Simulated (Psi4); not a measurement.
**SiH4 (silane): CCSD(T)/3-21G (sweep point 2)**

What is the vertical ionisation energy of SiH4 (silane) at CCSD(T)/3-21G (sweep point 2)? 

Program for the calculation: Psi4 1.11.

**What is known from experiment.**

All values here are for the gas-phase molecule and come from reference works, so they suit general comparison rather than fine tests. The Si–H bond length is given as 1.480 ± 0.005 Å [3], with 1.479 Å [1] and 1.481 Å [2] beside it.

The vibrational fundamentals include the symmetric stretch ν₁ (a₁) at 2187.0 cm⁻¹, the antisymmetric stretch ν₃ (t₂) at 2190.6 cm⁻¹ and the bend ν₄ (t₂) at 914.2 cm⁻¹ [7]. Anharmonicity puts the observed stretches roughly 80 cm⁻¹ below harmonic frequencies, far more than the gap between the two.

The standard enthalpy of formation of the gas is 34.3 kJ/mol [4]; another compilation gives 8.2 kcal/mol at 298.15 K [6], which is the same value within rounding. Relative to a static reaction energy from solid silicon and H₂, zero-point motion raises the enthalpy by about 20 kJ/mol, and thermal terms at room temperature lower it by about 10 kJ/mol.

The first ionisation energy is 11.00 ± 0.02 eV [10]. This corresponds to the adiabatic threshold; vertical ionisation lies more than 1 eV higher, because the cation distorts strongly from the tetrahedral shape.

For the Si 2p core level, Rydberg series limits in soft X-ray absorption lie at 107.2 eV (2p₃/₂) and 107.8 eV (2p₁/₂) [9]. The difference of 0.6 eV is the spin-orbit splitting. Photoelectron spectroscopy gives a Si 2p binding energy of 107.1 eV [12], slightly below both limits.

Gas-kinetic measurements give Arrhenius activation energies for hydrogen abstraction. For attack by CF₃ they are 4.9 kcal/mol with SiH₄ and 6.0 kcal/mol with SiD₄; for CH₃ they are 6.9 and 8.2 kcal/mol [8]. Deuteration thus raises the activation energy by 1.1 and 1.3 kcal/mol, in the direction expected from the lower zero-point energy of the Si–D bond. These are fitted rate parameters, not classical barrier heights.

The remaining values are less secure. The bend ν₂ (e) is listed at 974.6 cm⁻¹ [7], a little above the usual value of about 970 cm⁻¹. Stretching frequencies of 2180 cm⁻¹ (symmetric) and 2183 cm⁻¹ (antisymmetric) [1] are old and several cm⁻¹ too low. A formation enthalpy of 30.54 kJ/mol [5] is likewise an older figure, below the now usual 34 kJ/mol. The average dipole polarizability of 5.44 × 10⁻²⁴ cm³ [11] is unusually high, the usual value being about 4.8 × 10⁻²⁴ cm³.

Sources

[1] a printed reference work, on XH stretching frequencies of simple hydrides
[2] a printed reference work, on equilibrium geometries of small hydride molecules
[3] a printed reference work, on bond lengths and angles of inorganic molecules
[4] a printed reference work, on standard thermodynamic data of inorganic substances
[5] a printed reference work, on standard thermochemical data of inorganic and organic substances
[6] a printed reference work, on standard thermochemical properties of inorganic compounds
[7] a printed reference work, on vibrational frequencies of small polyatomic molecules
[8] a printed reference work, on gas-phase hydrogen abstraction by radicals from silanes
[9] a printed reference work, on synchrotron absorption and photoionization spectroscopy of molecules
[10] a printed reference work, on ionisation energies of gas-phase atoms and small molecules
[11] a printed reference work, on average electric dipole polarizabilities of molecules
[12] a printed reference work, on core-level binding energies from photoelectron spectroscopy

The runs below aren't set against these values.

## (1) The system as given

SiH4: 5 atoms, total charge 0, spin state singlet. SMILES: `[SiH4]`. The coordinates come from a PBE0-D4/def2-TZVP relaxation.

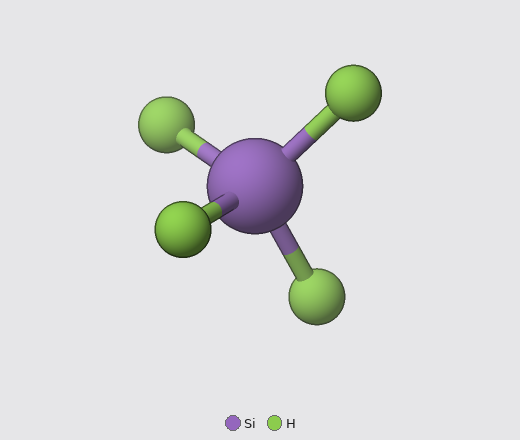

The structure, seen from a chosen angle (silicon purple, hydrogen green).

## (2) The energy at CCSD(T)/3-21G (sweep point 2)

Input file h4si.dat:

```
memory 1600 mb

molecule molecule1 {
  0 1
  Si     0.00000000     0.00000000    -0.00018897
  H      1.82849900    -1.30088746     1.68355700
  H     -2.51522547     0.08484870     1.23966034
  H     -0.19861022    -1.39896425    -2.42376273
  H      0.88533669     2.61500301    -0.49926564
  units bohr
  symmetry c1
}

set {
  basis 3-21G
  reference rhf
  puream true
  scf_type pk
  num_frozen_docc 5
}

E, wfn = energy('ccsd(t)', return_wfn=True)
print_variables()
```

On the command line:

```
$ psi4 -n 1 h4si.dat h4si.out
```

h4si.out:

```text
[...]
  Running in c1 symmetry.
[...]
  Nuclear repulsion =   21.270588284971325
[...]
  Multiplicity = 1
[...]
  Nalpha       = 9
  Nbeta        = 9
[...]
    Number of basis functions: 21
[...]
   @RHF iter   1:  -289.67677227535813   -5.34261e-01   4.07744e-03 DIIS/ADIIS
[...]
   @RHF iter   7:  -289.68697645943092   -1.27329e-11   6.38399e-09 DIIS
[...]
    Orbital Energies [Eh]
    ---------------------
    Doubly Occupied:
       1A    -68.289069     2A     -6.105058     3A     -4.200593
       4A     -4.200593     5A     -4.200593     6A     -0.744177
       7A     -0.484327     8A     -0.484303     9A     -0.484285
[...]
  @RHF Final Energy:  -289.68697645943092
   => Energetics <=
    Nuclear Repulsion Energy =             21.2705882849713248
    One-Electron Energy =                -443.5291327863391757
    Two-Electron Energy =                 132.5715680419368994
    Total Energy =                       -289.6869764594309800
[...]
 Multipole Moments:
 ------------------------------------------------------------------------------------
     Multipole            Electronic (a.u.)      Nuclear  (a.u.)        Total (a.u.)
 ------------------------------------------------------------------------------------
 L = 1.  Multiply by 2.5417464519 to convert [e a0] to [Debye]
 Dipole X            :         -0.0000014            0.0000000           -0.0000014
 Dipole Y            :         -0.0000085            0.0000000           -0.0000085
 Dipole Z            :         -0.0006712            0.0004094           -0.0002618
 Magnitude           :                                                    0.0002620
[...]
      * MP2 total energy                      = -289.750157260979449
[...]
      * CCSD total energy                     = -289.773367167006825
[...]
      * CCSD(T) total energy                  = -289.774267126648056
[...]
```

Wall time 3.9 s (1 thread of Intel Xeon Platinum 8175M at 2.50GHz (Skylake/Cascade Lake), shared host); peak memory 0.19 GiB.

## (3) The doublet cation at the same level

Input file job.in:

```
memory 1600 mb

molecule {
  1 2
  Si     0.00000000     0.00000000    -0.00018897
  H      1.82849900    -1.30088746     1.68355700
  H     -2.51522547     0.08484870     1.23966034
  H     -0.19861022    -1.39896425    -2.42376273
  H      0.88533669     2.61500301    -0.49926564
  units au
  symmetry c1
}

set basis 3-21G
set reference uhf
set puream true
set scf_type pk
set num_frozen_docc 5
set maxiter 150

energy('ccsd(t)')
```

On the command line:

```
$ psi4 -i job.in -o job.out -n 1
```

job.out:

```text
[...]
  Running in c1 symmetry.
[...]
  Nuclear repulsion =   21.270588284971325
[...]
  Multiplicity = 2
[...]
  Nalpha       = 9
  Nbeta        = 8
[...]
    Number of basis functions: 21
[...]
   @UHF iter   1:  -289.19691868699283   -5.44070e-02   8.42845e-03 DIIS/ADIIS
[...]
   @UHF iter  20:  -289.23844869160752   -5.11591e-13   3.60414e-09 DIIS
[...]
   @S^2 Observed:                8.040643881E-01
[...]
    Orbital Energies [Eh]
    ---------------------
    Alpha Occupied:
       1A    -68.596610     2A     -6.414601     3A     -4.516531
       4A     -4.507459     5A     -4.506088     6A     -1.075774
       7A     -0.882943     8A     -0.791045     9A     -0.737464
    Alpha Virtual:
      10A     -0.089296    11A     -0.079468    12A     -0.056946
      13A      0.026101    14A      0.197105    15A      0.202133
      16A      0.228150    17A      0.228724    18A      0.959200
      19A      0.964754    20A      1.099982    21A      1.107210
    Beta Occupied:
[...]
  @UHF Final Energy:  -289.23844869160752
   => Energetics <=
    Nuclear Repulsion Energy =             21.2705882849713248
    One-Electron Energy =                -438.0120194115891081
    Two-Electron Energy =                 127.5029824350102814
    Total Energy =                       -289.2384486916075161
  UHF NO Occupations:
  HONO-2 :    7  A 1.9997895
  HONO-1 :    8  A 1.9728787
[...]
 Multipole Moments:
 ------------------------------------------------------------------------------------
     Multipole            Electronic (a.u.)      Nuclear  (a.u.)        Total (a.u.)
 ------------------------------------------------------------------------------------
 L = 1.  Multiply by 2.5417464519 to convert [e a0] to [Debye]
 Dipole X            :         -0.1317366            0.0000000           -0.1317366
 Dipole Y            :         -0.2330011            0.0000000           -0.2330011
 Dipole Z            :          0.5596821            0.0004094            0.5600914
 Magnitude           :                                                    0.6207628
[...]
      * MP2 total energy                      = -289.292279777168801
[...]
      * CCSD total energy                     = -289.318065623868222
[...]
      * CCSD(T) total energy                     = -289.319143174839269
[...]
```

Wall time 5.7 s (1 thread of Intel Xeon Platinum 8175M at 2.50GHz (Skylake/Cascade Lake), shared host); peak memory 0.18 GiB.

## (4) Outcome

Level: CCSD(T)/3-21G (sweep point 2), 5 core orbitals frozen.

| quantity | value |
| --- | --- |
| singlet SiH4: total energy | -289.77427 Eh |
| singlet SiH4: HOMO energy (Hartree–Fock orbitals) | -13.18 eV |
| singlet SiH4: LUMO energy (Hartree–Fock orbitals) | 5.00 eV |
| singlet SiH4: HOMO–LUMO gap (Hartree–Fock orbitals) | 18.18 eV |
| singlet SiH4: correlation energy (5 core orbitals frozen) | -87.3 mEh |
| singlet SiH4: (T) correction | -0.90 mEh |
| singlet SiH4: T1 diagnostic | 0.008 |
| doublet cation: total energy | -289.31914 Eh |
| doublet cation: HOMO energy (Hartree–Fock orbitals) (highest over α and β) | -19.58 eV |
| doublet cation: LUMO energy (Hartree–Fock orbitals) (lowest over α and β) | -11.28 eV |
| doublet cation: correlation energy (5 core orbitals frozen) | -80.7 mEh |
| doublet cation: (T) correction | -1.08 mEh |
| doublet cation: ⟨S²⟩ of the reference determinant | 0.804 |
| doublet cation: T1 diagnostic | 0.026 |
| vertical ionisation energy (to the doublet cation) | 12.385 eV |

What this shows: Removing an electron at fixed nuclei costs 12.38 eV (286 kcal/mol). The triples (singlet SiH4) make up 1.0 % of the correlation energy. The triples (doublet cation) make up 1.3 % of the correlation energy.
